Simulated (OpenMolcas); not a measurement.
**P2 (diphosphorus) in OpenMolcas**

Wanted: the energy of P2 (diphosphorus).

The results are computed with OpenMolcas 26.06.

4 further runs of the same task are left out: 1 that didn't finish, 3 set aside as unsound or not needed.

**Experimental background.**

Diphosphorus, P₂: measured properties of the free molecule

All the values here are for P₂ in the gas and are taken from reference works.

Spectroscopy gives the geometry and the vibration of the molecule in its electronic ground state, X ¹Σg⁺. Ultraviolet spectroscopy puts the equilibrium P–P distance at 1.8931 Å [8]. Other compiled equilibrium distances are 1.8939 Å [5] and 1.89 Å [7], so the two more closely quoted lengths differ by 0.0008 Å. The harmonic vibrational constant ωₑ is given as 780.89 cm⁻¹ [5] and 780.8 cm⁻¹ [7]. Both are harmonic constants, to be compared with a calculated harmonic frequency; the observed fundamental lies a few cm⁻¹ lower because the bond is anharmonic.

Ionisation of the neutral molecule requires 10.53 eV [9] or 10.56 eV [7], a difference of 0.03 eV.

For dissociation into two phosphorus atoms, the energy D₀ of the ground state is 5.031 eV [5]. A second compilation gives a dissociation energy of 5.03 eV [6], and a third gives a P–P bond energy of 117 kcal/mol [4], or about 5.1 eV. D₀ is counted from the lowest vibrational level, so the well depth from a static calculation has to be reduced by the zero-point energy, about 0.05 eV, before the two are compared.

Thermochemical data give the enthalpy of formation of the gas from white phosphorus. The compiled values are 144.0 ± 2 kJ/mol at 298.15 K [3] and 143.65 ± 2.1 kJ/mol [1], which agree well within their uncertainties. An older value, 33.82 kcal/mol at 298.15 K [2], is lower by roughly 2 kJ/mol. White phosphorus is not the most stable form of the element, and a calculation that takes black phosphorus as its reference should give a larger enthalpy of formation.

Sources

[1] a printed reference work, on standard thermodynamic properties of minerals and elements
[2] a printed reference work, on heats and free energies of formation of compounds
[3] a printed reference work, on standard thermochemical values of elements and compounds
[4] a printed reference work, on lone pairs, electronegativity and diatomic bond energies
[5] a printed reference work, on spectroscopic constants of diatomic molecules
[6] a printed reference work, on electron affinities and diatomic molecule dissociation energies
[7] a printed reference work, on atomic polarizabilities and spectroscopic constants of diatomic molecules
[8] a printed reference work, on gas-phase molecular structures of inorganic molecules
[9] a printed reference work, on ionic radii, ionisation potentials and electron affinities

This is context; the session makes no direct comparison.

## (1) Starting point

The species is P2 (2 atoms), meant as a singlet with charge 0. As SMILES, `P#P`. Geometry: the measured bond length.

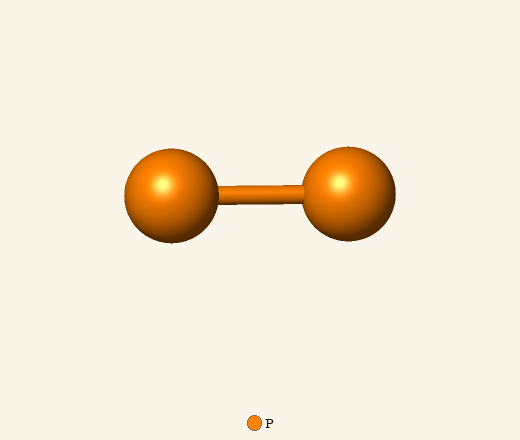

Viewed from a chosen angle; phosphorus orange.

## (2) The run

calc.inp reads:

```
&GATEWAY
 COORD
 1
 angstrom
 P        0.000000       0.000000       0.000000
 P        0.000000       0.000000       1.893400
 BASIS
 STO-3G
 GROUP
 NoSym

&SEWARD
 MEDIUM

&FFPT
 DIPOLE
 Z 0.02

&SCF
 PRORBITALS
 1 1

&CHCC
 FROZEN
 10

&CHT3
 FROZEN
 10
```

Launch:

```bash
$ export MOLCAS_MEM=1860
$ pymolcas calc.inp > calc.log
```

Output:

```text
--- Start Module: gateway ---

                                              &GATEWAY

                       available to each process: 1.9 GB of memory, 1 thread

 ###############################################################################
 ###    ERROR: P        0.000000       0.000000       1.893400               ###
 ###    is not a keyword!, Error in keyword.                                 ###
 ###############################################################################
--- Stop Module: gateway /rc=_RC_INPUT_ERROR_ ---

.####################.
.# User input error #.
.####################.

    Timing: Wall=0.03 User=0.02 System=0.01
```

Wall time 0.26 s (1 thread of Arm Neoverse V1, shared host).

## (3) What went wrong

The input was rejected.

The log says `is not a keyword!, Error in keyword.`. The fault: an atom count or index doesn't match the structure.
